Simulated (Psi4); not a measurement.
**SiF4 (SMILES F[Si](F)(F)F): CAM-B3LYP/6-311+G(d,p)**

What is the vertical ionisation energy of SiF4 at CAM-B3LYP/6-311+G**? 

The results are computed with Psi4 1.11.

1 further run of the same task is left out (it didn't finish). Runs told in other sessions of the task aren't counted.

**What is known from experiment.**

The values below come from reference works and describe gaseous, tetrahedral SiF₄. The standard enthalpy of formation from the elements is −1615.0 ± 0.8 kJ/mol [1], and a second compilation gives −1614.95 ± 0.85 kJ/mol at 298.15 K [3], which is the same figure before rounding. An older value of −370 kcal/mol at 298.15 K [2] is less negative by some 16 kcal/mol, far outside those uncertainties, and is best set aside. For the Si–F bond length, 155.5 pm [7] stands beside an average of 1.561 ± 0.003 Å [8]. The usual value is close to 1.55 Å, which favours the shorter length and makes the longer one doubtful at the level of its stated uncertainty. The symmetric stretch ν₁ (A₁) is put at 800.8 cm⁻¹ [5] and 800 cm⁻¹ [6], and the antisymmetric stretch ν₃ (F₂) at 1029.6 [5], 1031 [4] and 1031.8 cm⁻¹ [6]. Of the bends, ν₂ (E) is given as 264.2 [5] and 268 cm⁻¹ [6], and ν₄ (F₂) as 388.7 [5], 389.4 [6] and 391 cm⁻¹ [4]. The widest disagreement among these frequencies is thus the 4 cm⁻¹ in ν₂, a mode that is forbidden in the infrared.

Photoelectron spectroscopy of the gas gives a Si 2p binding energy of 111.5 eV [9]. In soft X-ray absorption, Rydberg series converge to limits at 110.8 and 111.4 eV [11]; their separation of 0.6 eV matches the familiar spin–orbit splitting of Si 2p, so that they probably mark the 2p₃/₂ and 2p₁/₂ thresholds. Whether the photoelectron value is read as the 2p₃/₂ line or as the statistically weighted mean of the doublet, it lies about half an electronvolt or more above the corresponding energy from the series limits. It is the better guide to the absolute energy, because a series limit depends on the assignment and extrapolation of the series, whereas the splitting is less affected. The average dipole polarizability of the ground state is 5.45 × 10⁻²⁴ cm³ [10]. This is well above the purely electronic polarizability, roughly 3.3 × 10⁻²⁴ cm³, and the excess probably reflects the vibrational contribution of the strongly polar F₂ modes. A calculation with fixed nuclei omits that contribution and would fall far below the tabulated value.

Sources

[1] a printed reference work, on standard thermodynamic data of inorganic substances
[2] a printed reference work, on heats and free energies of formation of inorganic compounds
[3] a printed reference work, on standard thermochemical values of elements and compounds
[4] a printed reference work, on vibrational frequencies and rotational constants of small molecules
[5] a printed reference work, on vibrational frequencies of tetrahedral halogeno compounds
[6] a printed reference work, on vibrational frequencies of small polyatomic molecules
[7] a printed reference work, on bonding and geometry of period 3 fluorides
[8] a printed reference work, on bond lengths and angles of inorganic molecules
[9] a printed reference work, on core-level binding energies from photoelectron spectroscopy
[10] a printed reference work, on average electric dipole polarizabilities of molecules
[11] a printed reference work, on synchrotron absorption and photoionization spectroscopy of molecules

The runs below aren't set against these values.

## (1) The molecule

SiF4 has 5 atoms, charge 0, and is taken as a singlet. As SMILES, `F[Si](F)(F)F`. The coordinates come from a PBE0-D4/def2-TZVP relaxation.

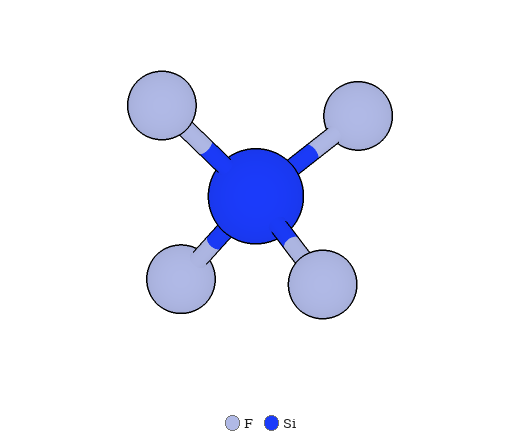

Viewed from a chosen angle; fluorine light blue, silicon blue.

## (2) The energy at CAM-B3LYP/6-311+G(d,p)

f4si.in

```
memory 2200 mb

molecule {
  0 1
  F
  Si 1 r2
  F 2 r3 1 a3
  F 2 r4 1 a4 3 d4
  F 2 r5 1 a5 3 d5

  r2 = 1.561773
  r3 = 1.561777
  a3 = 109.46955
  r4 = 1.561773
  a4 = 109.472
  d4 = -120.00035
  r5 = 1.561779
  a5 = 109.47197
  d5 = 120.00071
  units angstrom
  symmetry c1
}

set basis 6-311+G**
set puream true
set e_convergence 1e-09
set d_convergence 1e-08
set scf_type pk
set dft_radial_points 99
set dft_spherical_points 590

energy_value, wavefunction = energy('cam-b3lyp', return_wfn=True)
oeprop(wavefunction, 'QUADRUPOLE', 'MULLIKEN_CHARGES', 'DIPOLE', title='CAM-B3LYP')
print_variables()
```

On the command line:

```console
$ psi4 f4si.in f4si.out -n 1
```

f4si.out:

```text
[...]
  Running in c1 symmetry.
[...]
  Nuclear repulsion =  271.610953926185402
[...]
  Multiplicity = 1
[...]
  Nalpha       = 25
  Nbeta        = 25
[...]
    Number of basis functions: 118
[...]
   @RKS iter   1:  -689.01516092269526   -4.72930e-01   6.58184e-03 ADIIS/DIIS
[...]
   @RKS iter  10:  -689.17770556390951   -2.04636e-12   1.41452e-09 DIIS
[...]
    Orbital Energies [Eh]
    ---------------------
    Doubly Occupied:
       1A    -66.342328     2A    -24.802159     3A    -24.802158
       4A    -24.802158     5A    -24.802147     6A     -5.509886
       7A     -3.869412     8A     -3.869412     9A     -3.869412
      10A     -1.366949    11A     -1.328415    12A     -1.328413
      13A     -1.328412    14A     -0.712109    15A     -0.640471
      16A     -0.640469    17A     -0.640469    18A     -0.584868
      19A     -0.584865    20A     -0.573164    21A     -0.573163
      22A     -0.573163    23A     -0.534824    24A     -0.534823
      25A     -0.534823
[...]
  @RKS Final Energy:  -689.17770556390951
   => Energetics <=
    Nuclear Repulsion Energy =            271.6109539261854025
    One-Electron Energy =               -1498.6263933858488144
    Two-Electron Energy =                 585.1825793317052558
    DFT Exchange-Correlation Energy =     -47.3448454359513065
    Empirical Dispersion Energy =           0.0000000000000000
    VV10 Nonlocal Energy =                  0.0000000000000000
    Total Energy =                       -689.1777055639095124
[...]
 Multipole Moments:
 ------------------------------------------------------------------------------------
     Multipole            Electronic (a.u.)      Nuclear  (a.u.)        Total (a.u.)
 ------------------------------------------------------------------------------------
 L = 1.  Multiply by 2.5417464519 to convert [e a0] to [Debye]
 Dipole X            :         -0.0000057           -0.0000001           -0.0000058
 Dipole Y            :          0.0000002           -0.0000001            0.0000001
 Dipole Z            :         -0.0000031            0.0000001           -0.0000031
 Magnitude           :                                                    0.0000066
 L = 2.  Multiply by 1.3450342976 to convert [e a0^2] to [Debye ang]
 Quadrupole XX       :       -129.3321761          104.5220055          -24.8101706
 Quadrupole XY       :         -0.0004864            0.0004619           -0.0000245
[...]
  Mulliken Charges: (a.u.)
   Center  Symbol    Alpha    Beta     Spin     Total
       1     F     4.68734  4.68734  0.00000 -0.37468
       2    SI     6.25063  6.25063  0.00000  1.49873
       3     F     4.68734  4.68734  0.00000 -0.37468
       4     F     4.68734  4.68734  0.00000 -0.37468
       5     F     4.68734  4.68734  0.00000 -0.37468
   Total alpha = 25.00000, Total beta = 25.00000, Total charge =  0.00000
  Variable Map:
  ----------------------------------------------------------------------------
  "CURRENT ENERGY"              =>    -689.177705563910
[...]
```

It took 19 s on 1 thread of AMD EPYC 7R32 (Zen 2), shared host; peak memory 0.86 GiB.

## (3) The doublet cation: energy and gradient at UCAM-B3LYP/6-311+G(d,p)

job.dat

```
memory 2200 MB

molecule {
  1 2
  F      0.143200    -0.791930     1.338460
  Si     0.000000     0.000000     0.000000
  F     -1.047100     1.144420     0.181750
  F     -0.477230    -0.967810    -1.129040
  F      1.381130     0.615320    -0.391170
  symmetry c1
}

set globals {
  basis 6-311+G**
  reference uks
  puream true
  e_convergence 1e-09
  d_convergence 1e-08
  scf_type pk
  dft_radial_points 99
  dft_spherical_points 590
  maxiter 100
}

energy_value, wavefunction = gradient('cam-b3lyp', return_wfn=True)
oeprop(wavefunction, 'MULLIKEN_CHARGES', 'MAYER_INDICES', 'LOWDIN_CHARGES')
```

On the command line:

```console
$ psi4 -i job.dat -o job.out -n 1
```

job.out:

```text
[...]
  Running in c1 symmetry.
[...]
  Nuclear repulsion =  271.610939525492370
[...]
  Multiplicity = 2
[...]
  Nalpha       = 25
  Nbeta        = 24
[...]
    Number of basis functions: 118
[...]
   @UKS iter   1:  -688.50235665111154    3.98744e-02   4.56014e-03 DIIS/ADIIS
[...]
   @UKS iter  36:  -688.58959673101162   -2.04636e-11   6.66845e-09 DIIS
[...]
   @S^2 Observed:                7.577739349E-01
[...]
  @UKS Final Energy:  -688.58959673101162
   => Energetics <=
    Nuclear Repulsion Energy =            271.6109395254923697
    One-Electron Energy =               -1483.7312886386475839
    Two-Electron Energy =                 570.5619845368401002
    DFT Exchange-Correlation Energy =     -47.0312321546964611
    Empirical Dispersion Energy =           0.0000000000000000
    VV10 Nonlocal Energy =                  0.0000000000000000
    Total Energy =                       -688.5895967310116248
  UHF NO Occupations:
  HONO-2 :   23  A 1.9985831
  HONO-1 :   24  A 1.9985831
[...]
 Multipole Moments:
 ------------------------------------------------------------------------------------
     Multipole            Electronic (a.u.)      Nuclear  (a.u.)        Total (a.u.)
 ------------------------------------------------------------------------------------
 L = 1.  Multiply by 2.5417464519 to convert [e a0] to [Debye]
 Dipole X            :          0.0000035            0.0000000            0.0000035
 Dipole Y            :          0.0000261            0.0000000            0.0000261
 Dipole Z            :          0.0000034           -0.0000000            0.0000034
 Magnitude           :                                                    0.0000265
[...]
  -Total Gradient:
     Atom            X                  Y                   Z
    ------   -----------------  -----------------  -----------------
       1        0.001714661557     0.008962602816    -0.013629613929
       2       -0.000000891414    -0.000000959570     0.000001192548
       3        0.008959556119    -0.013097599618    -0.004284300463
       4        0.002210068644     0.011868457318     0.011207516044
       5       -0.012843113127    -0.007612374305     0.006743776154
[...]
  Mulliken Charges: (a.u.)
   Center  Symbol    Alpha    Beta     Spin     Total
       1     F     4.69450  4.41726  0.27723 -0.11176
       2    SI     6.22201  6.33097 -0.10895  1.44702
       3     F     4.69450  4.41725  0.27725 -0.11175
       4     F     4.69449  4.41726  0.27723 -0.11176
       5     F     4.69450  4.41725  0.27724 -0.11175
   Total alpha = 25.00000, Total beta = 24.00000, Total charge =  1.00000
  Lowdin Charges: (a.u.)
   Center  Symbol    Alpha    Beta     Spin     Total
       1     F     4.66020  4.39274  0.26747 -0.05294
[...]
```

Wall time 93 s (1 thread of AMD EPYC 7R32 (Zen 2), shared host); peak memory 0.86 GiB.

## (4) Summary of results

Level: CAM-B3LYP/6-311+G**.

| quantity | value |
| --- | --- |
| singlet SiF4: total energy | -689.17771 Eh |
| singlet SiF4: dipole moment | 0.00 D |
| singlet SiF4: HOMO energy | -14.55 eV |
| singlet SiF4: LUMO energy | 0.06 eV |
| singlet SiF4: HOMO–LUMO gap | 14.61 eV |
| doublet cation: total energy | -688.58960 Eh |
| doublet cation: HOMO energy (highest over α and β) | -21.73 eV |
| doublet cation: LUMO energy (lowest over α and β) | -17.48 eV |
| doublet cation: ⟨S²⟩ | 0.758 |
| doublet cation: largest force on an atom | 0.847 eV/Å |
| vertical ionisation energy (to the doublet cation) | 16.003 eV |

In words: The vertical ionisation energy comes to 16.00 eV (1544 kJ/mol). The negative HOMO energy of the first species, 14.55 eV, lies 1.45 eV below that difference. Mulliken charges (doublet cation) run from -0.11 on F1 to +1.45 on Si2; in a basis this large or diffuse they mean little.
